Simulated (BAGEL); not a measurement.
**AsH3 (arsine) at HF/STO-3G (density fitting with qzvpp-jkfit)**

What is the vertical ionisation energy of AsH3 (arsine) at HF/STO-3G (density fitting with qzvpp-jkfit)? 

Program for the calculation: BAGEL 1.2.2.

12 further runs of the same task are left out: 1 that didn't finish, 11 set aside as unsound or not needed.

**What is known from experiment.**

The values below, all compiled in reference works, refer to gaseous AsH₃ unless AsD₃ is named. The equilibrium As–H distance from microwave and infrared spectroscopy is 1.511 Å, with an equilibrium H–As–H angle of 92.1° [7]; this geometry is the direct counterpart of an optimised structure. Other compiled distances are 152 pm [6] and 1.5192 ± 0.002 Å, the latter being the lower end of a reported range [5]. Other values for the angle are 91.8° [8] and 91.6° [9]. A rotational constant of 3.723 cm⁻¹ is also listed [15], but it is an old value and lies below the usual B₀, near 3.75 cm⁻¹. The dipole moment is given as 0.22 D [13], which agrees with the usual value, and as 0.20 D [14], which is slightly low. The ⁷⁵As quadrupole coupling constant e²Qq is −160.1 ± 0.4 MHz in AsH₃ and −165.9 ± 0.4 MHz in AsD₃ [13]. Both are old values, and later work on AsH₃ gives a magnitude larger by roughly 2 to 3 MHz, well outside the quoted uncertainty.

The fundamentals of AsH₃ are listed as ν₁ = 2116, ν₂ = 905, ν₃ = 2123 and ν₄ = 1003 cm⁻¹ [13]. A second set, from infrared and Raman spectra of the gas, has ν₁ = 2122, ν₂ = 906 and ν₄ = 1005 cm⁻¹ [12]. For ν₁ the lower value is the closer to modern work, while both values of ν₄ are a few cm⁻¹ too high. For AsD₃ the fundamentals are ν₁ = 1523, ν₂ = 660, ν₃ = 1529 and ν₄ = 714 cm⁻¹ [13]. Anharmonicity matters most for the stretches: harmonic frequencies should lie above the observed ones by roughly 90 cm⁻¹ in AsH₃ and by about half as much in AsD₃. Ultraviolet photoelectron spectroscopy gives two sets of energies for ionisation from the 2a₁ orbital, which leaves the ion in its ²A₁ state. The adiabatic values are 9.89 ± 0.01 and 10.06 ± 0.03 eV, and the vertical ones 10.51 ± 0.01 and 10.58 ± 0.02 eV [11]. The adiabatic pair thus differs by 0.17 eV, far more than the stated uncertainties. For the ²E ion state the adiabatic and vertical energies are 11.9 ± 0.1 and 12.9 ± 0.1 eV [11]. The ultraviolet absorption of the neutral molecule has a maximum at 183 nm [10]. The enthalpy of formation from the elements at 298 K is 15.88 kcal/mol [1], also given as 15.9 kcal/mol [2]; at 0 K it is 17.70 kcal/mol [3]. The standard molar entropy at 298.15 K is 222.78 J/(mol K) [4]. The dissociation energy of the H₂As–H bond is listed as 319.2 kJ/mol [10], which is best read as a bond enthalpy near room temperature. A static well depth would be higher by roughly 20 kJ/mol, mainly because zero-point energy is lost when the bond breaks.

Sources

[1] a printed reference work, on standard thermochemical properties of inorganic compounds
[2] a printed reference work, on standard thermodynamic properties of elements and inorganic compounds
[3] a printed reference work, on standard thermochemical data for arsenic and barium compounds
[4] a printed reference work, on thermodynamic functions of common elements and compounds
[5] a printed reference work, on bonding and structure of organoarsenic and organoantimony compounds
[6] a printed reference work, on bonding and hybridisation in main-group hydrides
[7] a printed reference work, on gas-phase structures of small inorganic molecules
[8] a printed reference work, on bond lengths and angles of gas-phase molecules
[9] a printed reference work, on XH stretching frequencies of simple hydrides
[10] a printed reference work, on structure and properties of AH3 type molecules
[11] a printed reference work, on ultraviolet photoelectron ionization energies of small molecules
[12] a printed reference work, on spectroscopy and analysis of organoarsenic and related compounds
[13] a printed reference work, on properties of arsenic, antimony and bismuth trihydrides
[14] a printed reference work, on dipole moments and liquid properties of inorganic substances
[15] a printed reference work, on rotational constants and geometries of four-atomic molecules

This is context; the session makes no direct comparison.

**1. The molecule**

AsH3: 4 atoms, total charge 0, spin state singlet. As SMILES, `[AsH3]`. The shape is that of a PBE0-D4/def2-TZVP optimisation.

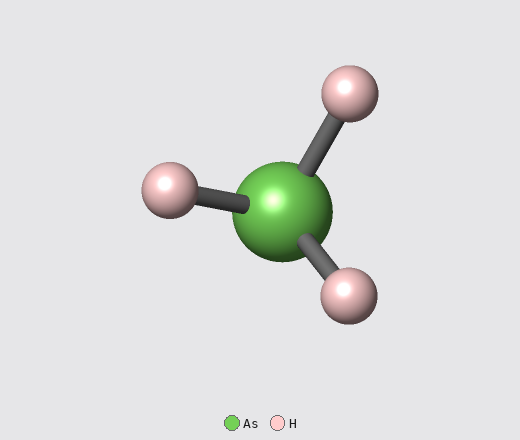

The structure, seen from a chosen angle (arsenic green, hydrogen pink).

**2. The energy at HF/STO-3G (density fitting with qzvpp-jkfit)**

Contents of input.json:

```json
{ "bagel": [

{
  "title": "molecule",
  "basis": "sto-3g",
  "df_basis": "qzvpp-jkfit",
  "angstrom": true,
  "geometry": [
    { "atom": "As", "xyz": [   -0.215800,    0.487600,   -0.346000 ] },
    { "atom": "H", "xyz": [    0.349900,    0.630300,    1.059400 ] },
    { "atom": "H", "xyz": [   -1.068000,   -0.705500,    0.061100 ] },
    { "atom": "H", "xyz": [    0.933900,   -0.412500,   -0.774500 ] }
  ]
},
{
  "title": "hf"
},
{
  "title": "print",
  "file": "orbitals.molden",
  "orbitals": true
}

]}
```

Run with:

```bash
BAGEL_NUM_THREADS=1 BAGEL input.json > input.out
```

The program printed:

```text
* using 1 threads per process

  ===============================================================
  ===============================================================

  *** Geometry ***

  { "atom" : "As", "xyz" : [     -0.407803,      0.921430,     -0.653845 ] },
  { "atom" : "H", "xyz" : [      0.661215,      1.191094,      2.001976 ] },
  { "atom" : "H", "xyz" : [     -2.018228,     -1.333202,      0.115462 ] },
  { "atom" : "H", "xyz" : [      1.764815,     -0.779512,     -1.463593 ] },

  Number of auxiliary basis functions:      320

  Since a DF basis is specified, we compute 2- and 3-index integrals:
    o Being stored without compression. Storage requirement is 0.001 GB

  Number of basis functions:       21
  Number of electrons      :       36

    * METHOD: MOLECULE                             0.05

  *** RHF ***

  === Nuclear Repulsion ===
    35.1531779366

      * DIIS with orbital gradients will be used.

  === RHF iteration (sto-3g) ===
      0      -2211.00431445          0.00425263           0.00
      1      -2211.00807519          0.00053878           0.00
      2      -2211.00819101          0.00014097           0.00
      3      -2211.00819980          0.00000531           0.00
      4      -2211.00819981          0.00000084           0.00
      5      -2211.00819981          0.00000005           0.00
      6      -2211.00819981          0.00000001           0.00
    * SCF iteration converged.

    * Permanent dipole moment:
           (   -0.112423,     0.254055,    -0.180255) a.u.

    * METHOD: HF                                   0.08

    * METHOD: PRINT                                0.00

  ===============================================================
```

Wall time 0.24 s (1 thread of Arm Neoverse V2, shared host).

**3. The doublet cation**

Contents of hf.json:

```json
{ "bagel" : [

{
  "title" : "molecule",
  "basis" : "sto-3g",
  "df_basis" : "qzvpp-jkfit",
  "angstrom" : true,
  "geometry" : [
    { "atom" : "As", "xyz" : [      -0.215800,       0.487600,      -0.346000 ] },
    { "atom" : "H", "xyz" : [       0.349900,       0.630300,       1.059400 ] },
    { "atom" : "H", "xyz" : [      -1.068000,      -0.705500,       0.061100 ] },
    { "atom" : "H", "xyz" : [       0.933900,      -0.412500,      -0.774500 ] }
  ]
},

{
  "title" : "uhf",
  "charge" : 1,
  "nopen" : 1
},

{
  "title" : "print",
  "file" : "orbitals.molden",
  "orbitals" : true
}

]}
```

Run with:

```bash
BAGEL_NUM_THREADS=1 BAGEL hf.json > hf.out
```

The program printed:

```text
* using 1 threads per process

  ===============================================================
  ===============================================================

  *** Geometry ***

  { "atom" : "As", "xyz" : [     -0.407803,      0.921430,     -0.653845 ] },
  { "atom" : "H", "xyz" : [      0.661215,      1.191094,      2.001976 ] },
  { "atom" : "H", "xyz" : [     -2.018228,     -1.333202,      0.115462 ] },
  { "atom" : "H", "xyz" : [      1.764815,     -0.779512,     -1.463593 ] },

  Number of auxiliary basis functions:      320

  Since a DF basis is specified, we compute 2- and 3-index integrals:
    o Being stored without compression. Storage requirement is 0.001 GB

  Number of basis functions:       21
  Number of electrons      :       36

    * METHOD: MOLECULE                             0.05

  *** Open-shell HF ***

  === Nuclear Repulsion ===
    35.1531779366

      * DIIS with orbital gradients will be used.

  === UHF iteration (sto-3g) ===
      0      -2210.72675298          0.01188047           0.01
      1      -2210.73593788          0.00335882           0.01
      2      -2210.73671329          0.00137127           0.01
      3      -2210.73699062          0.00019479           0.01
      4      -2210.73705722          0.00008515           0.01
      5      -2210.73709548          0.00004576           0.01
      6      -2210.73711389          0.00001008           0.01
      7      -2210.73711482          0.00000073           0.01
      8      -2210.73711482          0.00000029           0.01
      9      -2210.73711483          0.00000004           0.01
     10      -2210.73711483          0.00000000           0.01
    * SCF iteration converged.

    * S^2 (UHF) is 0.7536

    * Permanent dipole moment:
           (   -0.008786,     0.019816,    -0.014053) a.u.

    * METHOD: UHF                                  0.14

    * METHOD: PRINT                                0.00

  ===============================================================
```

It took 0.32 s on 1 thread of Arm Neoverse V2, shared host.

**4. Results**

At HF/STO-3G (density fitting with qzvpp-jkfit):

| quantity | value |
| --- | --- |
| singlet AsH3: total energy | -2211.00820 Eh |
| singlet AsH3: dipole moment | 0.84 D |
| singlet AsH3: HOMO energy | -7.91 eV |
| singlet AsH3: LUMO energy | 11.10 eV |
| singlet AsH3: HOMO–LUMO gap | 19.01 eV |
| doublet cation: total energy | -2210.73711 Eh |
| doublet cation: ⟨S²⟩ | 0.754 |
| vertical ionisation energy (to the doublet cation) | 7.377 eV |

**Reading.** The vertical ionisation energy comes to 7.38 eV (170 kcal/mol). The negative HOMO energy of the first species, 7.91 eV, lies 0.53 eV above that difference. In a minimal basis such a difference can be off by several eV, whatever the method.
